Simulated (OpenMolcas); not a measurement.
# One shape, several levels: AlCl3 (aluminium trichloride (monomer))

We compute a comparison of 6 runs (HF/3-21G, HF/def2-SVP, PBE0/def2-SVP, r2SCAN/cc-pVDZ, M06/cc-pCVDZ, PBE0/cc-pVTZ) of AlCl3 (aluminium trichloride (monomer)). 

The results are computed with OpenMolcas 26.06.

2 further runs of the same task are left out: 1 that didn't finish, 1 set aside as unsound or not needed.

**What is known from experiment.**

The AlCl₃ monomer is a planar molecule of D₃h symmetry, in which three equivalent polar Al–Cl bonds surround an aluminium atom that is short of an electron pair and therefore readily forms the chlorine-bridged dimer Al₂Cl₆.

For the length of these bonds, one reference work gives 2.063 Å from gas electron diffraction [5] and another gives 206.8 pm (2.068 Å) [4], a difference of 0.005 Å. The electron-diffraction distance is averaged over thermal vibration and so exceeds the equilibrium distance of a static calculation, by roughly 0.01 Å.

The valence orbitals appear in the gas-phase photoelectron spectrum, for which a reference work lists six bands. The first four, at 12.01, 12.47, 12.73 and 13.33 eV, are assigned to chlorine π orbitals, and the last two, at 14.04 and 15.97 eV, to σ-bonding orbitals [3]. This count matches the symmetry: in D₃h the six chlorine π orbitals form four levels, two of them doubly degenerate, and the three σ-bonding orbitals form two levels, one of them doubly degenerate. The π bands span 1.32 eV, and the two σ bands lie 1.93 eV apart.

The enthalpy of formation of the gaseous monomer from the elements is given in compilations as −584.50 kJ/mol [1] and −583.2 kJ/mol [2], which differ by 1.3 kJ/mol. Both refer to one mole of AlCl₃ units as separate molecules, so the energy released on dimerisation is not included.

Sources

[1] a printed reference work, on thermochemical data of aluminium and boron compounds
[2] a printed reference work, on standard thermodynamic data of inorganic compounds
[3] a printed reference work, on photoelectron spectra of gaseous metal halides and oxides
[4] a printed reference work, on bond lengths and angles of period 3 molecules
[5] a printed reference work, on gas-phase structures of small inorganic molecules

The runs below aren't set against these values.

## 1. The structure to begin with

The species is AlCl3 (4 atoms), meant as a singlet with charge 0. As SMILES, `[Cl][Al]([Cl])[Cl]`. Geometry: a GFN2-xTB relaxation, a rough one for these elements and not checked as a minimum.

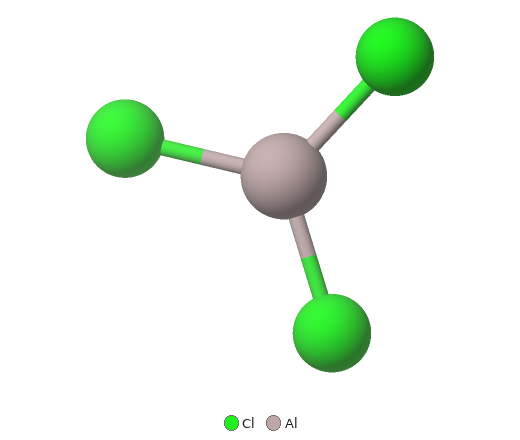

The structure, seen from a chosen angle (chlorine green, aluminium light grey).

## 2. Energy and gradient at HF/3-21G (run 1)

Input file mol.input:

```
* AlCl3 Hartree-Fock
&gateway
baslib
$CurrDir
coord
4
angstrom
Cl      -1.119420      -0.106450       1.690130
Al       0.000870       0.000010       0.000110
Cl       1.690350      -1.111440      -0.170720
Cl      -0.571800       1.217890      -1.519520
basis
3-21G
group
NoSym
&seward
&scf
thresholds
1e-10 1e-07 1e-07 1e-05
prorbitals
1
&alaska
```

The basis set 3-21G is read from a file made from the Basis Set Exchange's data (not shown).

On the command line:

```sh
$ export MOLCAS_MEM=1860
$ pymolcas mol.input > mol.log
```

The program printed:

```text
--- Start Module: gateway ---
[...]
--- Stop Module: gateway /rc=_RC_ALL_IS_WELL_ ---
[...]
      Basis functions           52
[...]
--- Start Module: scf ---
[...]
       Convergence after  12 Iterations
[...]
::    Total SCF energy                              -1612.6768964683
[...]
      Total spin, S                                     0.0000000000
[...]
      Total electronic charge=   64.000000
      Total            charge=   -0.000000
[...]
      Dipole Moment (debye):
      Origin of the operator (angstrom)=   -0.0001    0.0000   -0.0000
                   X=  9.5847E-03               Y= -8.8708E-04               Z=  1.5291E-04           Total=  9.6269E-03
      Quadrupole Moment (debye*angstrom):
[...]
--- Stop Module: scf /rc=_RC_ALL_IS_WELL_ ---
--- Start Module: alaska ---
[...]
 *              Molecular gradients               *
 **************************************************
  Irreducible representation: a
 ------------------------------------------------------------------------------------------
                              X                       Y                       Z
 ------------------------------------------------------------------------------------------
  CL1               3.11281877556873E-02    2.98388692282980E-03   -4.70513581070513E-02
  AL2               2.99788642382733E-04   -9.28895961983221E-05   -2.35340541341410E-04
  CL3              -4.74036004191589E-02    3.11723140281632E-02    4.77275380204922E-03
  CL4               1.59756240210731E-02   -3.40633113548030E-02    4.25139448463590E-02
 ------------------------------------------------------------------------------------------
--- Stop Module: alaska /rc=_RC_ALL_IS_WELL_ ---
[...]
```

Wall time 2.4 s (1 thread of Arm Neoverse V2, shared host); peak memory 0.38 GiB.

## 3. Energy and forces at HF/def2-SVP (run 2)

Input file struct.xyz:

```xyz
4

Cl    -1.119420    -0.106450     1.690130
Al     0.000870     0.000010     0.000110
Cl     1.690350    -1.111440    -0.170720
Cl    -0.571800     1.217890    -1.519520
```

Input file job.inp:

```
&GATEWAY
 BasLib = $CurrDir
 Coord = struct.xyz
 Basis = def2-SVP
 Group = NoSym

&SEWARD

&SCF
 Thresholds = 1e-10 1e-07 1e-07 1e-05
 PrOrbitals = 1 1

&ALASKA
```

The basis set def2-SVP is read from a file made from the Basis Set Exchange's data (not shown).

On the command line:

```sh
$ export MOLCAS_MEM=1860
$ pymolcas job.inp > job.log
```

The program printed:

```text
--- Start Module: gateway ---
[...]
--- Stop Module: gateway /rc=_RC_ALL_IS_WELL_ ---
[...]
      Basis functions           72
[...]
--- Start Module: scf ---
[...]
       Convergence after  11 Iterations
[...]
::    Total SCF energy                              -1620.1319336879
[...]
      Total spin, S                                     0.0000000000
[...]
      Total electronic charge=   64.000000
      Total            charge=   -0.000000
[...]
      Dipole Moment (debye):
      Origin of the operator (angstrom)=   -0.0001    0.0000   -0.0000
                   X=  8.6237E-03               Y= -8.7283E-04               Z= -5.4311E-04           Total=  8.6848E-03
      Quadrupole Moment (debye*angstrom):
[...]
--- Stop Module: scf /rc=_RC_ALL_IS_WELL_ ---
[...]
--- Start Module: alaska ---
[...]
 *              Molecular gradients               *
 **************************************************
  Irreducible representation: a
 ------------------------------------------------------------------------------------------
                              X                       Y                       Z
 ------------------------------------------------------------------------------------------
  CL1               1.21607349357973E-02    1.18261575835588E-03   -1.84418260988153E-02
  AL2               3.09644082502055E-04   -7.78212994546885E-05   -1.84568920885966E-04
  CL3              -1.87349452810039E-02    1.23112997575561E-02    1.87393869181252E-03
  CL4               6.26456626269878E-03   -1.34160942164705E-02    1.67524563277972E-02
 ------------------------------------------------------------------------------------------
--- Stop Module: alaska /rc=_RC_ALL_IS_WELL_ ---
[...]
```

Run time: 4.2 s. Hardware: 1 thread of Arm Neoverse V2, shared host; peak memory 0.42 GiB.

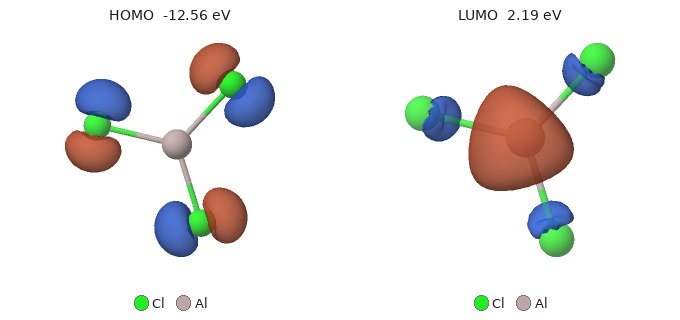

Frontier orbitals of this run, surfaces at ±0.2 Å^-3/2.

Runs 3 to 4 aren't shown in full; the table further down has their settings and results.

## 4. A single-point energy at M06/cc-pCVDZ (RICD fitting, PCM chlorobenzene) (run 5)

Input file test.inp:

```
>>> EXPORT MOLCAS_PRINT=2

&GATEWAY
 BASLIB
 $CurrDir
 COORD
 4
 angstrom
 Cl      -1.119420      -0.106450       1.690130
 Al       0.000870       0.000010       0.000110
 Cl       1.690350      -1.111440      -0.170720
 Cl      -0.571800       1.217890      -1.519520
 BASIS
 cc-pCVDZ
 GROUP
 Full
 RICD
 ACD
 RF-INPUT
 PCM-Model
 Solvent=chlorobenzene
 End of RF-Input

&SEWARD

&SCF
 KSDFT
 M06
 ITERATIONS
 100
 CORE
 PRORBITALS
 1
```

The basis set cc-pCVDZ is read from a file made from the Basis Set Exchange's data (not shown).

On the command line:

```sh
$ export MOLCAS_MEM=1860
$ pymolcas test.inp > test.log
```

The program printed:

```text
--- Start Module: gateway ---
[...]
--- Stop Module: gateway /rc=_RC_ALL_IS_WELL_ ---
--- Start Module: seward ---
[...]
      Basis functions          108
--- Stop Module: seward /rc=_RC_ALL_IS_WELL_ ---
[...]
--- Start Module: scf ---
[...]
       Convergence after  20 Iterations
[...]
::    Total KS-DFT energy                           -1623.2140693520
[...]
      Total spin, S                                     0.0000000000
[...]
      Total electronic charge=   64.000000
      Total            charge=   -0.000000
[...]
      Dipole Moment (debye):
      Origin of the operator (angstrom)=   -0.0001    0.0000   -0.0000
                   X=  1.0527E-02               Y=  1.4937E-03               Z= -3.4379E-04           Total=  1.0638E-02
      Quadrupole Moment (debye*angstrom):
[...]
--- Stop Module: scf /rc=_RC_ALL_IS_WELL_ ---
[...]
```

Wall time 18 s (1 thread of Arm Neoverse V2, shared host).

## 5. Energy and gradient at PBE0/cc-pVTZ (run 6)

Input file job.input:

```
* AlCl3 Kohn-Sham DFT
&gateway
baslib=$CurrDir
coord
4
angstrom
Cl      -1.119420      -0.106450       1.690130
Al       0.000870       0.000010       0.000110
Cl       1.690350      -1.111440      -0.170720
Cl      -0.571800       1.217890      -1.519520
basis=cc-pVTZ
group=NoSym
&seward
gridinput
Grid=UltraFine
End of Grid
&scf
ksdft=PBE0
thresholds=1e-10 1e-07 1e-07 1e-05
prorbitals=1 1
&alaska
```

The basis set cc-pVTZ is read from a file made from the Basis Set Exchange's data (not shown).

On the command line:

```sh
$ export MOLCAS_MEM=1860
$ pymolcas job.input > job.log
```

The program printed:

```text
--- Start Module: gateway ---
[...]
--- Stop Module: gateway /rc=_RC_ALL_IS_WELL_ ---
[...]
      Basis functions          136
[...]
--- Start Module: scf ---
[...]
       Convergence after  12 Iterations
[...]
::    Total KS-DFT energy                           -1622.7466236939
[...]
      Total spin, S                                     0.0000000000
[...]
      Total electronic charge=   64.000000
      Total            charge=   -0.000000
[...]
      Dipole Moment (debye):
      Origin of the operator (angstrom)=   -0.0001    0.0000   -0.0000
                   X=  7.2565E-03               Y= -9.9298E-04               Z= -8.3314E-04           Total=  7.3714E-03
      Quadrupole Moment (debye*angstrom):
[...]
--- Stop Module: scf /rc=_RC_ALL_IS_WELL_ ---
[...]
--- Start Module: alaska ---
[...]
 *              Molecular gradients               *
 **************************************************
  Irreducible representation: a
 ------------------------------------------------------------------------------------------
                              X                       Y                       Z
 ------------------------------------------------------------------------------------------
  CL1               1.05025739167139E-02    1.01789990570533E-03   -1.59204929220707E-02
  AL2               2.82509298309270E-04   -7.30243276399253E-05   -1.69350847680156E-04
  CL3              -1.61987620836186E-02    1.06454625544998E-02    1.61910780922847E-03
  CL4               5.41367886839161E-03   -1.15903381326490E-02    1.44707359603942E-02
 ------------------------------------------------------------------------------------------
--- Stop Module: alaska /rc=_RC_ALL_IS_WELL_ ---
[...]
```

Run time: 53 s. Hardware: 1 thread of Arm Neoverse V2, shared host; peak memory 1 GiB.

## 6. Overview of the runs

| run | level | integration grid | integral approximation | energy (Eh) | dipole moment (D) | HOMO energy (eV) | LUMO energy (eV) | wall time |
| --- | --- | --- | --- | --- | --- | --- | --- | --- |
| 1 | HF/3-21G | – | none | -1612.676896 | 0.01 | -13.19 | 1.15 | 2.4 s |
| 2 | HF/def2-SVP | – | none | -1620.131934 | 0.01 | -12.56 | 2.19 | 4.2 s |
| 3 | PBE0/def2-SVP | UltraFine | none | -1622.163601 | 0.01 | -9.24 | -0.80 | 9 s |
| 4 | r2SCAN/cc-pVDZ | UltraFine | none | -1623.129345 | 0.01 | -8.29 | -1.38 | 17 s |
| 5 | M06/cc-pCVDZ (RICD fitting, PCM chlorobenzene) | – | RICD aCD | -1623.214069 | – | -9.11 | -0.49 | 18 s |
| 6 | PBE0/cc-pVTZ | UltraFine | none | -1622.746624 | 0.01 | -9.38 | -1.00 | 53 s |

## 7. Summary of results

```
                       quantity           value
            run 6: total energy  -1622.74662 Eh
           run 6: dipole moment          0.01 D
             run 6: HOMO energy        -9.38 eV
             run 6: LUMO energy        -1.00 eV
           run 6: HOMO–LUMO gap         8.39 eV
run 6: largest force on an atom      1.000 eV/Å
```

**Reading.** The HOMO–LUMO gap runs from 6.91 eV (r2SCAN/cc-pVDZ) to 14.75 eV (HF/def2-SVP). The two ends differ in method and basis. Totals of different functionals can't be ranked against each other. All runs together took 1.7 min, the longest 53 s.
